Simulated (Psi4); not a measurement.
# One shape, several levels: AsH3 (SMILES [AsH3])

Wanted: a comparison of 6 runs (HF/def2-SVP, B3LYP/6-31G*, PBE0/def2-SVP, r2SCAN/def2-TZVP, B3LYP/pcseg-2, MP2/def2-SVP) of AsH3. 

Program for the calculation: Psi4 1.11.

4 further runs of the same task are left out: 4 set aside as unsound or not needed.

**What is known from experiment.**

The values below, all compiled in reference works, refer to gaseous AsH₃ unless AsD₃ is named. The equilibrium As–H distance from microwave and infrared spectroscopy is 1.511 Å, with an equilibrium H–As–H angle of 92.1° [7]; this geometry is the direct counterpart of an optimised structure. Other compiled distances are 152 pm [6] and 1.5192 ± 0.002 Å, the latter being the lower end of a reported range [5]. Other values for the angle are 91.8° [8] and 91.6° [9]. A rotational constant of 3.723 cm⁻¹ is also listed [15], but it is an old value and lies below the usual B₀, near 3.75 cm⁻¹. The dipole moment is given as 0.22 D [13], which agrees with the usual value, and as 0.20 D [14], which is slightly low. The ⁷⁵As quadrupole coupling constant e²Qq is −160.1 ± 0.4 MHz in AsH₃ and −165.9 ± 0.4 MHz in AsD₃ [13]. Both are old values, and later work on AsH₃ gives a magnitude larger by roughly 2 to 3 MHz, well outside the quoted uncertainty.

The fundamentals of AsH₃ are listed as ν₁ = 2116, ν₂ = 905, ν₃ = 2123 and ν₄ = 1003 cm⁻¹ [13]. A second set, from infrared and Raman spectra of the gas, has ν₁ = 2122, ν₂ = 906 and ν₄ = 1005 cm⁻¹ [12]. For ν₁ the lower value is the closer to modern work, while both values of ν₄ are a few cm⁻¹ too high. For AsD₃ the fundamentals are ν₁ = 1523, ν₂ = 660, ν₃ = 1529 and ν₄ = 714 cm⁻¹ [13]. Anharmonicity matters most for the stretches: harmonic frequencies should lie above the observed ones by roughly 90 cm⁻¹ in AsH₃ and by about half as much in AsD₃. Ultraviolet photoelectron spectroscopy gives two sets of energies for ionisation from the 2a₁ orbital, which leaves the ion in its ²A₁ state. The adiabatic values are 9.89 ± 0.01 and 10.06 ± 0.03 eV, and the vertical ones 10.51 ± 0.01 and 10.58 ± 0.02 eV [11]. The adiabatic pair thus differs by 0.17 eV, far more than the stated uncertainties. For the ²E ion state the adiabatic and vertical energies are 11.9 ± 0.1 and 12.9 ± 0.1 eV [11]. The ultraviolet absorption of the neutral molecule has a maximum at 183 nm [10]. The enthalpy of formation from the elements at 298 K is 15.88 kcal/mol [1], also given as 15.9 kcal/mol [2]; at 0 K it is 17.70 kcal/mol [3]. The standard molar entropy at 298.15 K is 222.78 J/(mol K) [4]. The dissociation energy of the H₂As–H bond is listed as 319.2 kJ/mol [10], which is best read as a bond enthalpy near room temperature. A static well depth would be higher by roughly 20 kJ/mol, mainly because zero-point energy is lost when the bond breaks.

Sources

[1] a printed reference work, on standard thermochemical properties of inorganic compounds
[2] a printed reference work, on standard thermodynamic properties of elements and inorganic compounds
[3] a printed reference work, on standard thermochemical data for arsenic and barium compounds
[4] a printed reference work, on thermodynamic functions of common elements and compounds
[5] a printed reference work, on bonding and structure of organoarsenic and organoantimony compounds
[6] a printed reference work, on bonding and hybridisation in main-group hydrides
[7] a printed reference work, on gas-phase structures of small inorganic molecules
[8] a printed reference work, on bond lengths and angles of gas-phase molecules
[9] a printed reference work, on XH stretching frequencies of simple hydrides
[10] a printed reference work, on structure and properties of AH3 type molecules
[11] a printed reference work, on ultraviolet photoelectron ionization energies of small molecules
[12] a printed reference work, on spectroscopy and analysis of organoarsenic and related compounds
[13] a printed reference work, on properties of arsenic, antimony and bismuth trihydrides
[14] a printed reference work, on dipole moments and liquid properties of inorganic substances
[15] a printed reference work, on rotational constants and geometries of four-atomic molecules

The runs below aren't set against these values.

## (1) The molecule

AsH3 has 4 atoms, charge 0, and is taken as a singlet. SMILES: `[AsH3]`. The coordinates come from a PBE0-D4/def2-TZVP relaxation.

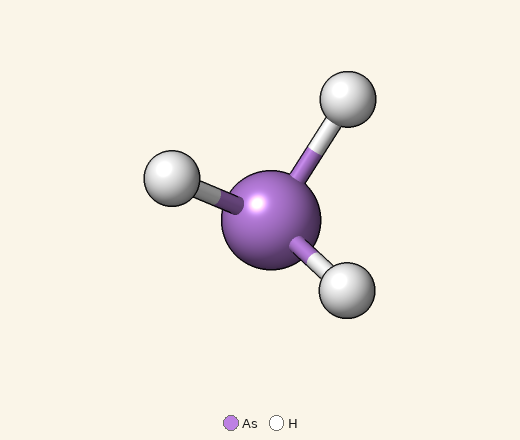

The structure, seen from a chosen angle (arsenic purple, hydrogen white).

## (2) A single-point energy at HF/def2-SVP (run 1)

job.json

```json
{
 "schema_name": "qcschema_input",
 "schema_version": 1,
 "molecule": {
  "schema_name": "qcschema_molecule",
  "schema_version": 2,
  "symbols": ["As", "H", "H", "H"],
  "geometry": [-0.4078029, 0.92143046, -0.65384524, 0.66121517, 1.19109438, 2.00197586, -2.0182275, -1.33320178, 0.11546227, 1.76481523, -0.77951203, -1.46359288],
  "molecular_charge": 0,
  "molecular_multiplicity": 1,
  "fix_symmetry": "c1"
 },
 "driver": "energy",
 "model": {
  "method": "scf",
  "basis": "def2-SVP"
 },
 "keywords": {
  "puream": true,
  "e_convergence": 1e-09,
  "d_convergence": 1e-08,
  "scf_type": "pk",
  "scf_properties": ["DIPOLE", "MAYER_INDICES", "LOWDIN_CHARGES"]
 }
}
```

The run is started by

```bash
$ psi4 --qcschema job.json -n 1 --memory 1600MB
```

stdout:

```text
[...]
  Running in c1 symmetry.
[...]
  Nuclear repulsion =   35.153177912119610
[...]
  Multiplicity = 1
[...]
  Nalpha       = 18
  Nbeta        = 18
[...]
    Number of basis functions: 47
[...]
   @RHF iter   1: -2234.76833062862625   -2.95420e+00   4.14830e-02 DIIS/ADIIS
[...]
   @RHF iter  10: -2235.65091140350796   -6.36646e-12   4.87420e-09 DIIS
[...]
    Orbital Energies [Eh]
    ---------------------
    Doubly Occupied:
       1A   -432.536349     2A    -56.283116     3A    -50.142621
       4A    -50.142621     5A    -50.141947     6A     -8.019583
       7A     -5.877089     8A     -5.877089     9A     -5.873099
      10A     -2.110237    11A     -2.110237    12A     -2.105683
      13A     -2.105682    14A     -2.102694    15A     -0.829011
      16A     -0.494297    17A     -0.494293    18A     -0.380630
[...]
  @RHF Final Energy: -2235.65091140350796
   => Energetics <=
    Nuclear Repulsion Energy =             35.1531779121196095
    One-Electron Energy =               -3186.3556234060506540
    Two-Electron Energy =                 915.5515340904232744
    Total Energy =                      -2235.6509114035079619
[...]
 Multipole Moments:
 ------------------------------------------------------------------------------------
     Multipole            Electronic (a.u.)      Nuclear  (a.u.)        Total (a.u.)
 ------------------------------------------------------------------------------------
 L = 1.  Multiply by 2.5417464519 to convert [e a0] to [Debye]
 Dipole X            :         -0.8156813            0.8719188            0.0562375
 Dipole Y            :          1.8430720           -1.9702011           -0.1271291
 Dipole Z            :         -1.3077757            1.3979791            0.0902034
 Magnitude           :                                                    0.1657140
[...]
```

The result, in JSON:

```text
{
 "driver": "energy",
 "model": {
  "method": "scf",
  "basis": "def2-SVP"
 },
 "success": true,
 "return_result": -2235.650911403508,
 "properties": {
  "calcinfo_nbasis": 47,
  "calcinfo_nmo": 47,
  "calcinfo_nalpha": 18,
  "calcinfo_nbeta": 18,
  "calcinfo_natom": 4,
  "nuclear_repulsion_energy": 35.15317791211961,
  "return_energy": -2235.650911403508,
  "scf_one_electron_energy": -3186.3556234060507,
  "scf_two_electron_energy": 915.5515340904233,
  "scf_dipole_moment": [0.056237457141254166, -0.12712909395238126, 0.09020344205879405],
  "scf_total_energy": -2235.650911403508,
  "scf_iterations": 10
 }
}
```

Run time: 1.3 s. Hardware: 1 thread of Intel Xeon 6975P-C (Granite Rapids), shared host; peak memory 0.21 GiB.

## (3) Energy and forces at B3LYP/6-31G(d) (Cartesian functions) (run 2)

ash3.xyz

```xyz
4
AsH3
As    -0.215800     0.487600    -0.346000
H      0.349900     0.630300     1.059400
H     -1.068000    -0.705500     0.061100
H      0.933900    -0.412500    -0.774500
```

run.py

```python
import psi4

psi4.set_memory('1600 MB')
psi4.set_num_threads(1)
psi4.set_output_file('run.log', False)

with open('ash3.xyz') as f:
    atoms = ''.join(f.readlines()[2:])
molecule = psi4.geometry('0 1\n' + atoms + 'symmetry c1\nno_reorient\nno_com')

psi4.set_options({
    'basis': '6-31G*',
    'puream': False,
    'e_convergence': 1e-09,
    'd_convergence': 1e-08,
    'scf_type': 'pk',
    'dft_radial_points': 99,
    'dft_spherical_points': 590,
})

e_tot, wfn = psi4.gradient("b3lyp", return_wfn=True)
psi4.oeprop(wfn, "QUADRUPOLE", "WIBERG_LOWDIN_INDICES", "MAYER_INDICES")
print('gradient / Eh bohr^-1')
print(e_tot.np.round(6))
print(f'energy = {wfn.energy():.10f} Eh')
```

The run is started by

```bash
$ python run.py
```

run.log:

```text
[...]
  Running in c1 symmetry.
[...]
  Nuclear repulsion =   35.153177936618192
[...]
  Multiplicity = 1
[...]
  Nalpha       = 18
  Nbeta        = 18
[...]
    Number of basis functions: 41
[...]
   @RKS iter   1: -2236.11281929658890   -1.90213e+00   6.87164e-02 ADIIS/DIIS
[...]
   @RKS iter   9: -2237.41897390786517   -5.91172e-12   7.42148e-09 DIIS
[...]
    Orbital Energies [Eh]
    ---------------------
    Doubly Occupied:
       1A   -425.864779     2A    -53.860100     3A    -48.151781
       4A    -48.151781     5A    -48.150473     6A     -7.006082
       7A     -5.063694     8A     -5.063694     9A     -5.058940
      10A     -1.633501    11A     -1.633501    12A     -1.629780
      13A     -1.629780    14A     -1.627474    15A     -0.639666
      16A     -0.367731    17A     -0.367728    18A     -0.277259
[...]
  @RKS Final Energy: -2237.41897390786517
   => Energetics <=
    Nuclear Repulsion Energy =             35.1531779366181922
    One-Electron Energy =               -3185.2663866960429004
    Two-Electron Energy =                 980.3617059092458703
    DFT Exchange-Correlation Energy =     -67.6674710576867540
    Empirical Dispersion Energy =           0.0000000000000000
    VV10 Nonlocal Energy =                  0.0000000000000000
    Total Energy =                      -2237.4189739078656203
[...]
  -Total Gradient:
     Atom            X                  Y                   Z
    ------   -----------------  -----------------  -----------------
       1        0.002381491361    -0.005406097873     0.003837852163
       2       -0.001438751472    -0.000027085177    -0.003454025551
       3        0.001834490821     0.003059789990    -0.001153838624
       4       -0.002776983521     0.002373062239     0.000770071998
[...]
```

Standard output:

```text
gradient / Eh bohr^-1
[[ 2.381e-03 -5.406e-03  3.838e-03]
 [-1.439e-03 -2.700e-05 -3.454e-03]
 [ 1.834e-03  3.060e-03 -1.154e-03]
 [-2.777e-03  2.373e-03  7.700e-04]]
energy = -2237.4189739079 Eh
```

Wall time 4.2 s (1 thread of Intel Xeon 6975P-C (Granite Rapids), shared host); peak memory 0.44 GiB.

Runs 3 to 4 aren't shown in full; the table further down has their settings and results.

## (4) Energy and gradient at B3LYP/pcseg-2 (run 5)

ash3.py

```python
import psi4

psi4.set_memory(1600000000)
psi4.set_num_threads(1)
psi4.set_output_file('ash3.out', False)

molecule = psi4.geometry("""
0 1
As    -0.40780290     0.92143046    -0.65384524
H      0.66121517     1.19109438     2.00197586
H     -2.01822750    -1.33320178     0.11546227
H      1.76481523    -0.77951203    -1.46359288
units au
symmetry c1
no_reorient
no_com
""")

options = {'basis': 'pcseg-2', 'puream': True, 'e_convergence': 1e-09, 'd_convergence': 1e-08, 'scf_type': 'pk', 'dft_radial_points': 99, 'dft_spherical_points': 590}
psi4.set_options(options)

e_tot, wfn = psi4.gradient("b3lyp", molecule=molecule, return_wfn=True)
psi4.oeprop(wfn, "MULLIKEN_CHARGES", "LOWDIN_CHARGES", "DIPOLE")
print('gradient / Eh bohr^-1')
print(e_tot.np.round(6))
print(f'energy = {wfn.energy():.10f} Eh')
```

The run is started by

```bash
$ python ash3.py
```

ash3.out:

```text
[...]
  Running in c1 symmetry.
[...]
  Nuclear repulsion =   35.153177912119602
[...]
  Multiplicity = 1
[...]
  Nalpha       = 18
  Nbeta        = 18
[...]
    Number of basis functions: 85
[...]
   @RKS iter   1: -2236.68253025767035   -2.03653e+00   2.47438e-02 ADIIS/DIIS
[...]
   @RKS iter   9: -2237.75761783325243    4.54747e-13   2.10625e-09 DIIS
[...]
    Orbital Energies [Eh]
    ---------------------
    Doubly Occupied:
       1A   -425.744399     2A    -53.761847     3A    -48.044889
       4A    -48.044889     5A    -48.043557     6A     -6.979411
       7A     -5.038192     8A     -5.038192     9A     -5.033626
      10A     -1.629110    11A     -1.629110    12A     -1.625530
      13A     -1.625530    14A     -1.623340    15A     -0.640393
      16A     -0.369859    17A     -0.369855    18A     -0.281797
[...]
  @RKS Final Energy: -2237.75761783325243
   => Energetics <=
    Nuclear Repulsion Energy =             35.1531779121196024
    One-Electron Energy =               -3187.1919073286453568
    Two-Electron Energy =                 982.0354883831620327
    DFT Exchange-Correlation Energy =     -67.7543767998886750
    Empirical Dispersion Energy =           0.0000000000000000
    VV10 Nonlocal Energy =                  0.0000000000000000
    Total Energy =                      -2237.7576178332524250
[...]
  -Total Gradient:
     Atom            X                  Y                   Z
    ------   -----------------  -----------------  -----------------
       1        0.000377941508    -0.000877614180     0.000624537405
       2       -0.000368820511    -0.000389810989    -0.001017325564
       3        0.000853527893     0.000764714325    -0.000160993753
       4       -0.000862449123     0.000502294842     0.000554079213
[...]
```

The script printed:

```text
gradient / Eh bohr^-1
[[ 0.000378 -0.000878  0.000625]
 [-0.000369 -0.00039  -0.001017]
 [ 0.000854  0.000765 -0.000161]
 [-0.000862  0.000502  0.000554]]
energy = -2237.7576178333 Eh
```

Wall time 10 s (1 thread of Intel Xeon 6975P-C (Granite Rapids), shared host); peak memory 0.9 GiB.

## (5) A single-point energy at MP2/def2-SVP (run 6)

ash3.py

```python
import psi4

psi4.set_memory('1600 MB')
psi4.set_num_threads(1)
psi4.set_output_file('ash3.out', False)

mol = psi4.geometry("""
0 1
As    -0.215800     0.487600    -0.346000
H      0.349900     0.630300     1.059400
H     -1.068000    -0.705500     0.061100
H      0.933900    -0.412500    -0.774500
symmetry c1
""")

psi4.set_options({
    'basis': 'def2-SVP',
    'puream': True,
    'e_convergence': 1e-09,
    'd_convergence': 1e-08,
    'scf_type': 'pk',
    'num_frozen_docc': 9,
    'mp2_type': 'conv',
})

e_tot = psi4.energy("mp2", molecule=mol)
print(f'mp2 energy: {e_tot:.10f} Eh')
```

The run is started by

```bash
$ python ash3.py
```

ash3.out:

```text
[...]
  Running in c1 symmetry.
[...]
  Nuclear repulsion =   35.153177936618192
[...]
  Multiplicity = 1
[...]
  Nalpha       = 18
  Nbeta        = 18
[...]
    Number of basis functions: 47
[...]
   @RHF iter   1: -2234.76833068020278   -2.95420e+00   4.14830e-02 DIIS/ADIIS
[...]
   @RHF iter  10: -2235.65091140354980   -3.63798e-12   4.87419e-09 DIIS
[...]
  @RHF Final Energy: -2235.65091140354980
   => Energetics <=
    Nuclear Repulsion Energy =             35.1531779366181922
    One-Electron Energy =               -3186.3556234572597532
    Two-Electron Energy =                 915.5515341170919328
    Total Energy =                      -2235.6509114035497987
[...]
 Multipole Moments:
 ------------------------------------------------------------------------------------
     Multipole            Electronic (a.u.)      Nuclear  (a.u.)        Total (a.u.)
 ------------------------------------------------------------------------------------
 L = 1.  Multiply by 2.5417464519 to convert [e a0] to [Debye]
 Dipole X            :         -0.8156813            0.8719188            0.0562375
 Dipole Y            :          1.8430720           -1.9702011           -0.1271291
 Dipole Z            :         -1.3077757            1.3979791            0.0902034
 Magnitude           :                                                    0.1657140
[...]
	SCS-MP2 Total Energy (a.u.)        : -2235.89342944824648
	SOS-MP2 Total Energy (a.u.)        : -2235.87114384966799
	SCSN-MP2 Total Energy (a.u.)       : -2235.76857936404213
[...]
	SOS-PI-MP2 Total Energy (a.u.)     : -2235.90784925735443
[...]
	MP2 Total Energy (a.u.)            : -2235.90129523771611
[...]
```

Standard output:

```text
mp2 energy: -2235.9012952377 Eh
```

Run time: 2.2 s. Hardware: 1 thread of Intel Xeon 6975P-C (Granite Rapids), shared host; peak memory 0.2 GiB.

## (6) All runs side by side

| run | level | task | Cartesian functions | energy (Eh) | dipole moment (D) | HOMO energy (eV) | LUMO energy (eV) | wall time |
| --- | --- | --- | --- | --- | --- | --- | --- | --- |
| 1 | HF/def2-SVP | energy | no | -2235.650911 | 0.42 | -10.36 | 4.15 | 1.3 s |
| 2 | B3LYP/6-31G* (Cartesian functions) | gradient | yes | -2237.418974 | 0.57 | -7.54 | 0.67 | 4.2 s |
| 3 | PBE0/def2-SVP | gradient | no | -2237.107386 | 0.51 | -7.76 | 0.85 | 4.8 s |
| 4 | r2SCAN/def2-TZVP | energy | no | -2237.648926 | 0.38 | -6.98 | 0.09 | 9.3 s |
| 5 | B3LYP/pcseg-2 | gradient | no | -2237.757618 | 0.26 | -7.67 | 0.18 | 10 s |
| 6 | MP2/def2-SVP | energy | no | -2235.901295 | – | -10.36 | 4.15 | 2.2 s |

## (7) Outcome

```
                                          quantity           value
                               run 6: total energy  -2235.90130 Eh
        run 6: HOMO energy (Hartree–Fock orbitals)       -10.36 eV
        run 6: LUMO energy (Hartree–Fock orbitals)         4.15 eV
      run 6: HOMO–LUMO gap (Hartree–Fock orbitals)        14.51 eV
run 6: correlation energy (9 core orbitals frozen)      -250.4 mEh
```

What this shows: Over runs 1, 2, 3, 4, 5 the dipole moment (its size) runs from 0.26 D (B3LYP/pcseg-2) to 0.57 D (B3LYP/6-31G*). Over runs 1, 2, 3, 4, 5 the HOMO–LUMO gap runs from 7.06 eV (r2SCAN/def2-TZVP) to 14.51 eV (HF/def2-SVP). The two ends differ in method and basis. Totals of different functionals can't be ranked against each other. All runs together took 32 s, the longest 10 s.
